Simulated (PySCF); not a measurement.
# SnCl4: NMR shieldings

Aim: compute the NMR shieldings of SnCl4 (`[Cl][Sn]([Cl])([Cl])[Cl]`).

Computed with PySCF 2.14.0 and routines of our own; the level stands in each step. Atoms count from 0.

3 further runs of the same task are left out: 3 for a basis unfit for spin-orbit shieldings.

**Experimental background.**

Photoelectron spectroscopy of the gas gives a vertical ionisation energy of 12.13 ± 0.02 eV for the 1t₁ orbital, which is a chlorine lone-pair level by symmetry, and an adiabatic value of 11.88 ± 0.05 eV [1]. The vertical energies of the deeper 2t₂ and 2a₁ orbitals are 14.29 ± 0.01 and 17.36 ± 0.05 eV [1]. The vertical values correspond to a cation held at the geometry of the neutral molecule, the adiabatic one to a relaxed cation.

Vibrational spectroscopy of the gas places the symmetric stretch ν₁ (A₁) at 369.1 cm⁻¹ and the antisymmetric stretch ν₃ (F₂) at 408.2 cm⁻¹, with the bends ν₂ (E) at 95.2 cm⁻¹ and ν₄ (F₂) at 126.1 cm⁻¹ [4]. Anharmonicity puts observed stretching fundamentals slightly below harmonic wavenumbers. The choice of chlorine isotope matters more: only chlorine moves in ν₁, so replacing all ³⁵Cl by ³⁷Cl lowers it by about 10 cm⁻¹.

Gas-phase structural work gives an Sn–Cl bond length of 2.281 Å [2], which fixes the whole geometry of the tetrahedral molecule. Vibrational averaging tends to make a measured bond length slightly longer than the equilibrium distance found by minimising the energy.

Compiled thermochemistry gives a standard enthalpy of formation from the elements of −471.5 kJ/mol [3]. This refers to the gaseous molecule and not to the liquid, the usual form of the compound at room temperature, whose enthalpy of formation is more negative.

Sources

[1] a printed reference work, on photoelectron ionization energies of small inorganic molecules
[2] a printed reference work, on bond lengths and angles of gas-phase molecules
[3] a printed reference work, on standard thermochemical data of inorganic compounds
[4] a printed reference work, on vibrational frequencies of tetrahedral halogeno compounds

This is context; the session makes no direct comparison.

### Step 1. The system as given

5 atoms, charge 0, multiplicity 1; geometry from: GFN2-xTB.

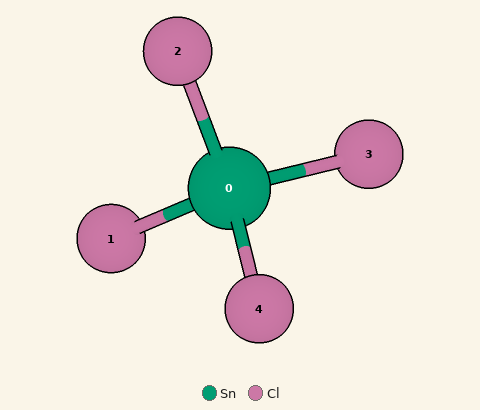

The starting geometry (tin teal, chlorine pink); sticks join atoms by distance alone.

### Step 2. NMR shieldings: PBE0/x2c-SVPall-2c Sn:us-x2c-SVPall-2c, spin-free

Job settings and geometry (Å):

```
{"job": {"xc": "PBE0", "basis": {"default": "x2c-SVPall-2c", "Sn": "us-x2c-SVPall-2c"}, "rel": "sf", "kind": "hnmr"}, "charge": 0, "multiplicity": 1}
Sn    -0.001300     0.000830    -0.001180
Cl     0.010910    -0.017910     2.317500
Cl     2.181420     0.010180    -0.782080
Cl    -1.100020     1.894910    -0.753240
Cl    -1.091010    -1.888010    -0.781000
```

Level: PBE0/x2c-SVPall-2c Sn:us-x2c-SVPall-2c GIAO NMR shielding, spin-free X2C, Gaussian nuclei, gas phase.

Started as:

```
$ OMP_NUM_THREADS=1 python heavy_run.py task.json out
```

This one command runs all jobs of the session in turn.

What it wrote:

```text
spin-free SCF
coarse grid: 33296 points
cycle   1  E = -8021.0721614173  dE =  7.606e-02  |g| = 5.090e-01  |ddm| = 5.444e+00
cycle   2  E = -8021.0032483320  dE =  6.891e-02  |g| = 7.366e-01  |ddm| = 1.948e+00
cycle   3  E = -8021.1443525795  dE = -1.411e-01  |g| = 4.779e-02  |ddm| = 1.146e+00
cycle   4  E = -8021.1445783206  dE = -2.257e-04  |g| = 1.273e-02  |ddm| = 5.442e-02
cycle   5  E = -8021.1446026934  dE = -2.437e-05  |g| = 2.917e-03  |ddm| = 1.593e-02
cycle   6  E = -8021.1446049554  dE = -2.262e-06  |g| = 2.099e-04  |ddm| = 4.087e-03
final grid: 61032 points
cycle   7  E = -8021.1448808855  dE = -4.380e-08  |g| = 1.673e-04  |ddm| = 1.434e-03
cycle   8  E = -8021.1448808828  dE =  2.679e-09  |g| = 1.909e-04  |ddm| = 4.978e-04
cycle   9  E = -8021.1448808907  dE = -7.884e-09  |g| = 2.160e-05  |ddm| = 2.962e-04
converged SCF energy = -8021.1448808907
check of the scalar solution
cycle   1  E = -8021.1448808907  dE = -8.021e+03  |FDS-SDF| = 2.160e-05
cycle   2  E = -8021.1448808908  dE = -1.146e-10  |FDS-SDF| = 2.306e-05
converged, E = -8021.1448808908

Field gradients (au) and densities at the nuclei (bohr^-3)
atom        Vxx        Vyy        Vzz        centre      nuclear mean
  0 Sn     0.0001     0.0115    -0.0116     153320.406     153072.894
  1 Cl    -1.5125    -1.5128     3.0253       3056.452       3056.411
  2 Cl    -1.5121    -1.5123     3.0244       3056.452       3056.411
  3 Cl    -1.5091    -1.5103     3.0194       3056.452       3056.411
  4 Cl    -1.5093    -1.5102     3.0195       3056.451       3056.410
without picture change
  0 Sn                          -0.0122                    275155.117

Core orbital energies (eV)
atom   shell        mean    spread
  0 Sn 1s       -29054.376   0.000
  0 Sn 2s        -4411.514   0.000
  0 Sn 3s         -863.525   0.000
  0 Sn 4s         -143.536   0.000
  0 Sn 5s          -19.879   0.000
  0 Sn 2p        -3961.438   0.000
  0 Sn 3p         -714.999   0.000
  0 Sn 4p          -98.047   0.001
  0 Sn 3d         -485.463   0.001
  0 Sn 4d          -31.582   0.145
  1 Cl 1s        -2775.859   0.000
  1 Cl 2s         -261.342   0.000
  1 Cl 3s          -23.532   0.000
  1 Cl 2p         -197.977   0.212
  2 Cl 1s        -2775.861   0.000
  2 Cl 2s         -261.345   0.000
  2 Cl 3s          -23.536   0.000
  2 Cl 2p         -197.980   0.213
  3 Cl 1s        -2775.875   0.000
  3 Cl 2s         -261.359   0.000
  3 Cl 3s          -23.556   0.000
  3 Cl 2p         -197.995   0.212
  4 Cl 1s        -2775.869   0.000
  4 Cl 2s         -261.354   0.000
  4 Cl 3s          -23.549   0.000
  4 Cl 2p         -197.989   0.212

Shielding tensors (ppm)
atom      isotropic    diamagn.    paramagn.     s11        s22        s33       span
  0 Sn     2619.16     5136.06    -2516.90    2618.03    2618.96    2620.50       2.46
  1 Cl      752.66     1148.52     -395.87     615.87     616.42    1025.68     409.82
  2 Cl      753.00     1148.52     -395.52     616.40     617.04    1025.56     409.16
  3 Cl      754.85     1148.53     -393.68     619.60     619.97    1024.97     405.37
  4 Cl      754.35     1148.53     -394.18     618.73     619.31    1025.02     406.29
```

It took 38 s on 1 thread of Arm Neoverse V1, shared host; peak memory 0.81 GiB.

### Step 3. NMR shieldings: PBE0/x2c-SVPall-2c Sn:us-x2c-SVPall-2c in water, spin-free

Job settings and geometry (Å):

```
{"job": {"xc": "PBE0", "basis": {"default": "x2c-SVPall-2c", "Sn": "us-x2c-SVPall-2c"}, "rel": "sf", "solvent": "water", "kind": "hnmr"}, "charge": 0, "multiplicity": 1}
Sn    -0.001300     0.000830    -0.001180
Cl     0.010910    -0.017910     2.317500
Cl     2.181420     0.010180    -0.782080
Cl    -1.100020     1.894910    -0.753240
Cl    -1.091010    -1.888010    -0.781000
```

Method: PBE0/x2c-SVPall-2c Sn:us-x2c-SVPall-2c GIAO NMR shielding, spin-free X2C, Gaussian nuclei, IEF-PCM water.

What it wrote:

```text
spin-free SCF
coarse grid: 33296 points
cycle   1  E = -8021.0810408402  dE =  6.799e-02  |g| = 4.881e-01  |ddm| = 5.445e+00
cycle   2  E = -8021.0454609018  dE =  3.558e-02  |g| = 6.314e-01  |ddm| = 1.838e+00
cycle   3  E = -8021.1472397805  dE = -1.018e-01  |g| = 4.324e-02  |ddm| = 1.032e+00
cycle   4  E = -8021.1473673536  dE = -1.276e-04  |g| = 1.005e-02  |ddm| = 4.530e-02
cycle   5  E = -8021.1473783571  dE = -1.100e-05  |g| = 2.322e-03  |ddm| = 1.174e-02
cycle   6  E = -8021.1473798332  dE = -1.476e-06  |g| = 1.663e-04  |ddm| = 3.846e-03
final grid: 61032 points
cycle   7  E = -8021.1476557058  dE = -4.488e-08  |g| = 1.154e-04  |ddm| = 1.401e-03
cycle   8  E = -8021.1476557064  dE = -6.003e-10  |g| = 9.619e-05  |ddm| = 2.581e-04
converged SCF energy = -8021.1476557064
check of the scalar solution
cycle   1  E = -8021.1476557064  dE = -8.021e+03  |FDS-SDF| = 9.619e-05
cycle   2  E = -8021.1476557070  dE = -5.548e-10  |FDS-SDF| = 8.739e-05
converged, E = -8021.1476557070

Field gradients (au) and densities at the nuclei (bohr^-3)
atom        Vxx        Vyy        Vzz        centre      nuclear mean
  0 Sn     0.0001     0.0137    -0.0138     153320.317     153072.805
  1 Cl    -1.5069    -1.5070     3.0139       3056.427       3056.386
  2 Cl    -1.5069    -1.5072     3.0141       3056.427       3056.386
  3 Cl    -1.5053    -1.5061     3.0114       3056.428       3056.387
  4 Cl    -1.5048    -1.5057     3.0105       3056.428       3056.387
without picture change
  0 Sn                          -0.0146                    275154.957

Core orbital energies (eV)
atom   shell        mean    spread
  0 Sn 1s       -29054.243   0.000
  0 Sn 2s        -4411.379   0.000
  0 Sn 3s         -863.388   0.000
  0 Sn 4s         -143.396   0.000
  0 Sn 5s          -19.710   0.000
  0 Sn 2p        -3961.303   0.000
  0 Sn 3p         -714.863   0.001
  0 Sn 4p          -97.906   0.000
  0 Sn 3d         -485.326   0.001
  0 Sn 4d          -31.438   0.144
  1 Cl 1s        -2775.719   0.000
  1 Cl 2s         -261.205   0.000
  1 Cl 3s          -23.403   0.000
  1 Cl 2p         -197.840   0.212
  2 Cl 1s        -2775.720   0.000
  2 Cl 2s         -261.205   0.000
  2 Cl 3s          -23.404   0.000
  2 Cl 2p         -197.841   0.212
  3 Cl 1s        -2775.730   0.000
  3 Cl 2s         -261.216   0.000
  3 Cl 3s          -23.421   0.000
  3 Cl 2p         -197.852   0.212
  4 Cl 1s        -2775.726   0.000
  4 Cl 2s         -261.212   0.000
  4 Cl 3s          -23.416   0.000
  4 Cl 2p         -197.848   0.212

Shielding tensors (ppm)
atom      isotropic    diamagn.    paramagn.     s11        s22        s33       span
  0 Sn     2634.67     5135.74    -2501.07    2633.07    2634.44    2636.49       3.43
  1 Cl      759.58     1148.57     -389.00     623.27     623.82    1031.64     408.37
  2 Cl      759.62     1148.58     -388.95     623.37     624.05    1031.45     408.08
  3 Cl      761.02     1148.58     -387.56     625.91     626.34    1030.80     404.89
  4 Cl      760.73     1148.58     -387.85     625.35     625.97    1030.88     405.54
```

Wall time 38 s (1 thread of Arm Neoverse V1, shared host); peak memory 0.81 GiB.

### Step 4. NMR shieldings: PBE0/x2c-SVPall-2c Sn:us-x2c-SVPall-2c in dichloromethane, spin-free

Job settings and geometry (Å):

```
{"job": {"xc": "PBE0", "basis": {"default": "x2c-SVPall-2c", "Sn": "us-x2c-SVPall-2c"}, "rel": "sf", "solvent": "dichloromethane", "kind": "hnmr"}, "charge": 0, "multiplicity": 1}
Sn    -0.001300     0.000830    -0.001180
Cl     0.010910    -0.017910     2.317500
Cl     2.181420     0.010180    -0.782080
Cl    -1.100020     1.894910    -0.753240
Cl    -1.091010    -1.888010    -0.781000
```

Level: PBE0/x2c-SVPall-2c Sn:us-x2c-SVPall-2c GIAO NMR shielding, spin-free X2C, Gaussian nuclei, IEF-PCM dichloromethane.

What it wrote:

```text
spin-free SCF
coarse grid: 33296 points
cycle   1  E = -8021.0796224671  dE =  6.933e-02  |g| = 4.912e-01  |ddm| = 5.445e+00
cycle   2  E = -8021.0396752084  dE =  3.995e-02  |g| = 6.463e-01  |ddm| = 1.855e+00
cycle   3  E = -8021.1467759484  dE = -1.071e-01  |g| = 4.383e-02  |ddm| = 1.050e+00
cycle   4  E = -8021.1469157547  dE = -1.398e-04  |g| = 1.039e-02  |ddm| = 4.651e-02
cycle   5  E = -8021.1469281208  dE = -1.237e-05  |g| = 2.418e-03  |ddm| = 1.235e-02
cycle   6  E = -8021.1469297241  dE = -1.603e-06  |g| = 1.704e-04  |ddm| = 3.902e-03
final grid: 61032 points
cycle   7  E = -8021.1472056052  dE = -4.484e-08  |g| = 1.199e-04  |ddm| = 1.403e-03
cycle   8  E = -8021.1472056056  dE = -4.020e-10  |g| = 1.053e-04  |ddm| = 2.839e-04
cycle   9  E = -8021.1472056078  dE = -2.214e-09  |g| = 1.736e-05  |ddm| = 1.637e-04
converged SCF energy = -8021.1472056078
check of the scalar solution
cycle   1  E = -8021.1472056078  dE = -8.021e+03  |FDS-SDF| = 1.736e-05
cycle   2  E = -8021.1472056078  dE = -3.274e-11  |FDS-SDF| = 1.733e-05
converged, E = -8021.1472056078

Field gradients (au) and densities at the nuclei (bohr^-3)
atom        Vxx        Vyy        Vzz        centre      nuclear mean
  0 Sn     0.0001     0.0135    -0.0136     153320.331     153072.819
  1 Cl    -1.5078    -1.5079     3.0156       3056.431       3056.390
  2 Cl    -1.5077    -1.5080     3.0157       3056.432       3056.391
  3 Cl    -1.5060    -1.5067     3.0127       3056.432       3056.391
  4 Cl    -1.5056    -1.5064     3.0119       3056.432       3056.391
without picture change
  0 Sn                          -0.0144                    275154.981

Core orbital energies (eV)
atom   shell        mean    spread
  0 Sn 1s       -29054.260   0.000
  0 Sn 2s        -4411.396   0.000
  0 Sn 3s         -863.406   0.000
  0 Sn 4s         -143.414   0.000
  0 Sn 5s          -19.733   0.000
  0 Sn 2p        -3961.320   0.000
  0 Sn 3p         -714.880   0.001
  0 Sn 4p          -97.924   0.000
  0 Sn 3d         -485.344   0.001
  0 Sn 4d          -31.457   0.144
  1 Cl 1s        -2775.735   0.000
  1 Cl 2s         -261.221   0.000
  1 Cl 3s          -23.418   0.000
  1 Cl 2p         -197.856   0.212
  2 Cl 1s        -2775.736   0.000
  2 Cl 2s         -261.222   0.000
  2 Cl 3s          -23.420   0.000
  2 Cl 2p         -197.857   0.212
  3 Cl 1s        -2775.748   0.000
  3 Cl 2s         -261.234   0.000
  3 Cl 3s          -23.437   0.000
  3 Cl 2p         -197.870   0.212
  4 Cl 1s        -2775.744   0.000
  4 Cl 2s         -261.230   0.000
  4 Cl 3s          -23.432   0.000
  4 Cl 2p         -197.865   0.212

Shielding tensors (ppm)
atom      isotropic    diamagn.    paramagn.     s11        s22        s33       span
  0 Sn     2632.08     5135.79    -2503.71    2630.53    2631.86    2633.85       3.32
  1 Cl      758.50     1148.57     -390.06     622.14     622.69    1030.68     408.54
  2 Cl      758.57     1148.57     -390.00     622.26     622.94    1030.49     408.23
  3 Cl      760.02     1148.57     -388.55     624.89     625.32    1029.86     404.97
  4 Cl      759.72     1148.57     -388.86     624.30     624.92    1029.94     405.64
```

Wall time 39 s (1 thread of Arm Neoverse V1, shared host); peak memory 0.78 GiB.

### Step 5. Shieldings side by side

```tsv
run	Sn0	Cl1	Cl2	Cl4	Cl3	time
step 2, PBE0/x2c-SVPall-2c Sn:us-x2c-SVPall-2c, spin-free	2619.2	752.7	753.0	754.4	754.9	38 s
step 3, PBE0/x2c-SVPall-2c Sn:us-x2c-SVPall-2c in water, spin-free	2634.7	759.6	759.6	760.7	761.0	38 s
step 4, PBE0/x2c-SVPall-2c Sn:us-x2c-SVPall-2c in dichloromethane, spin-free	2632.1	758.5	758.6	759.7	760.0	39 s
```

### Step 6. Summary of results

```
                                                                                 quantity                                                       value
                   shieldings (step 2, PBE0/x2c-SVPall-2c Sn:us-x2c-SVPall-2c, spin-free)  Sn0 2619.2, Cl1 752.7, Cl2 753.0, Cl3 754.9, Cl4 754.4 ppm
          shieldings (step 3, PBE0/x2c-SVPall-2c Sn:us-x2c-SVPall-2c in water, spin-free)  Sn0 2634.7, Cl1 759.6, Cl2 759.6, Cl3 761.0, Cl4 760.7 ppm
shieldings (step 4, PBE0/x2c-SVPall-2c Sn:us-x2c-SVPall-2c in dichloromethane, spin-free)  Sn0 2632.1, Cl1 758.5, Cl2 758.6, Cl3 760.0, Cl4 759.7 ppm
```

Sn0 moves most between the runs, by 16 ppm; the labels say what changes from run to run. No run holds spin-orbit coupling, which is large for shieldings at and beside heavy atoms. The geometry comes from tight binding, which is rough for metal atoms, and these values hang on it.
